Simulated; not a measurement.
**MP2/3-21G run of SiH2 (SMILES [H][Si][H])**

What is the energy change on altering one bond length of SiH2 at MP2/3-21G? 

The results are computed with an electronic-structure code.

61 further runs of the same task are left out: 61 set aside as unsound or not needed.

**What is known from experiment.**

Silylene is a bent molecule with a singlet ground state, in which silicon keeps a lone pair of largely s character and binds the two hydrogens mainly through its p orbitals, so that the H–Si–H angle lies close to a right angle. Reference works give this angle as 92.5° [1] and, for the effective r₀ structure, 92.1° [4]; the Si–H bond length is given as 0.1516 nm [1].

The compiled rotational constants of the ground vibrational level are A₀ = 8.096 cm⁻¹, B₀ = 7.021 cm⁻¹ and C₀ = 3.700 cm⁻¹ [4]. Zero-point motion lowers them slightly, by roughly 2% or less, from the constants of the static equilibrium geometry.

The lone pair also governs the lowest singlet excitation, Ã ¹B₁ ← X̃¹A₁, which promotes one of its electrons into the empty out-of-plane p orbital. Laser-induced fluorescence in silane or disilane plasmas uses excitation at 580 nm [5]. This wavelength pumps a single vibronic band, and is neither an absorption maximum nor a vertical excitation energy.

For the energy of forming the molecule from the elements, a reference work gives an enthalpy of 273 ± 2 kJ/mol for the singlet at 298 K [3]. Older compiled values are lower: kinetic work is quoted at 243, 248, 254 ± 5 and 256 ± 5 kJ/mol [1], and another compilation gives 245.2 ± 15 kJ/mol at 298 K [2]. Later work supports a value near 273 kJ/mol, which is therefore the one to set beside a calculation. The comparison requires the singlet state, since the triplet lies well above it. As compiled figures, these values suit a general check of structure and energetics better than a fine test of method.

Sources

[1] a printed reference work, on structures and heats of formation of silylenes
[2] a printed reference work, on heats of formation of free radicals
[3] a printed reference work, on enthalpies of formation of free radicals
[4] a printed reference work, on rotational constants and geometry of small molecules
[5] a printed reference work, on laser-induced fluorescence detection of plasma species

This is context; the session makes no direct comparison.

## Step 1: Starting point

SiH2 has 3 atoms, charge 0, and is taken as a singlet. As SMILES, `[H][Si][H]`. The coordinates come from a GFN2-xTB relaxation.

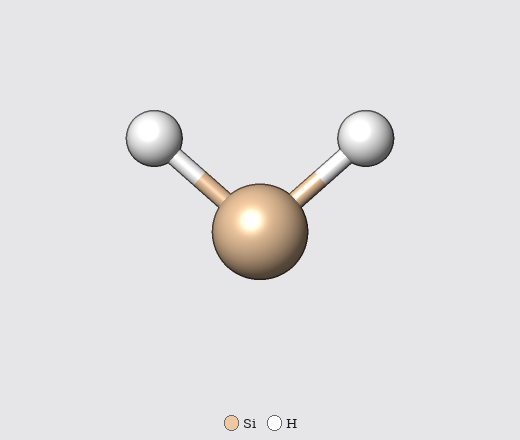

Viewed from a chosen angle; silicon light orange, hydrogen white.

## Step 2: A single-point energy at MP2/3-21G

job.yaml reads:

```yaml
crystal:
  periodic: [false, false, false]
  atoms:
    - {symbol: Si, position_ang: [0.005220, -0.008160, -0.655700]}
    - {symbol: H, position_ang: [1.110230, -0.020010, 0.337410]}
    - {symbol: H, position_ang: [-1.115450, 0.028170, 0.318290]}
basis:
  gaussian:
    orbitals: 3-21G.json
correlation:
  method: mp2
  frozen_orbitals: {H: 0, Si: 5}
accuracy: high
```

The basis set 3-21G is read from a file made from the Basis Set Exchange's data (not shown).

On the command line:

```bash
dft run job.yaml --threads 1 --pin off --max-ram 2610MiB --events-out events.jsonl --progress --plain --runs-dir runs
```

Output:

```text
Warning: RAYON_NUM_THREADS=1 ignored (pool sized by the plan → 1); use --threads N
Functional definition: HF
  name "HF"
  exchange = exact_x
  correlation = 0
330 factors; integrals over basis functions are off by at most 2.8e-9 eV
mean field evaluation 1: about -7849.8504 eV, gradient 5.3e0 eV
mean field evaluation 2: about -7849.8506 eV, gradient 5.3e0 eV
mean field evaluation 4: about -7850.0165 eV, gradient 2.6e-1 eV
mean field evaluation 8: about -7850.0169 eV, gradient 4.2e-7 eV
mean field -7850.01691348 eV, -288.4828006378 hartree, gradient 1.1e-8 eV, S^2 0.000000; 0 other end points of the search recorded, 0 dependent functions left out; unrestricted orbitals would lower it
mean field evaluation 16: about -7850.0779 eV, gradient 2.6e0 eV
5 core orbitals not correlated: weight in the atoms' cores, before any rotation towards them, 1.000 or more for the frozen orbitals, at most 0.000 for the correlated occupied ones
reference -7850.01691348 eV, -288.4828006378 hartree; 3, 3 occupied and 9, 9 virtual orbitals, 330 factors
second order -1.19402463 eV of doubles, -0.00000000 eV of singles
Total energy: -7851.21093811 eV, -288.5266802336 hartree
```

Wall time 0.1 s (1 thread of Arm Neoverse V1, shared host).

## Step 3: The distorted shape

job.yaml reads:

```yaml
crystal:
  periodic: [false, false, false]
  atoms:
    - {symbol: Si, position_ang: [0.285369, -0.017242, -0.899181]}
    - {symbol: H, position_ang: [1.390379, -0.029092, 0.093929]}
    - {symbol: H, position_ang: [-1.115450, 0.028170, 0.318290]}
basis:
  gaussian: {orbitals: 3-21G.json}
correlation: {method: mp2, frozen_orbitals: {H: 0, Si: 5}}
accuracy: high
```

The basis set 3-21G is read from a file made from the Basis Set Exchange's data (not shown).

On the command line:

```bash
dft run job.yaml --threads 1 --pin off --max-ram 2610MiB --events-out events.jsonl --progress --plain --runs-dir runs
```

Output:

```text
Warning: RAYON_NUM_THREADS=1 ignored (pool sized by the plan → 1); use --threads N
[... 4 set-up lines as earlier in the session ...]
328 factors; integrals over basis functions are off by at most 3.9e-9 eV
mean field evaluation 1: about -7849.3208 eV, gradient 5.5e0 eV
mean field evaluation 2: about -7849.3204 eV, gradient 5.5e0 eV
mean field evaluation 4: about -7849.5074 eV, gradient 3.8e-1 eV
mean field evaluation 8: about -7849.5087 eV, gradient 3.5e-7 eV
mean field -7849.50870649 eV, -288.4641243756 hartree, gradient 1.9e-8 eV, S^2 0.000000; 0 other end points of the search recorded, 0 dependent functions left out; unrestricted orbitals would lower it
mean field evaluation 16: about -7849.5127 eV, gradient 4.3e0 eV
5 core orbitals not correlated: weight in the atoms' cores, before any rotation towards them, 1.000 or more for the frozen orbitals, at most 0.000 for the correlated occupied ones
reference -7849.50870649 eV, -288.4641243756 hartree; 3, 3 occupied and 9, 9 virtual orbitals, 328 factors
second order -1.28812605 eV of doubles, -0.00000000 eV of singles
Total energy: -7850.79683254 eV, -288.5114621348 hartree
```

Run time: 0.1 s. Hardware: 1 thread of Arm Neoverse V1, shared host.

## Step 4: What came out

Level: MP2/3-21G, 5 core orbitals frozen.

| quantity | value |
| --- | --- |
| first shape: total energy | -288.52668 Eh |
| first shape: correlation energy (5 core orbitals frozen) | -43.9 mEh |
| distorted shape: total energy | -288.51146 Eh |
| distorted shape: correlation energy (5 core orbitals frozen) | -47.3 mEh |
| energy change with the Si1–H3 bond stretched from 1.485 to 1.856 Å | 0.414 eV |

What this shows: With the Si1–H3 bond stretched from 1.485 to 1.856 Å the energy rises by 0.41 eV (9.5 kcal/mol). The first shape isn't relaxed at this level, so the change isn't measured from a minimum. The restricted solution (first shape) is unstable to spin breaking: an unrestricted one lies lower. The restricted solution (distorted shape) is unstable to spin breaking: an unrestricted one lies lower.
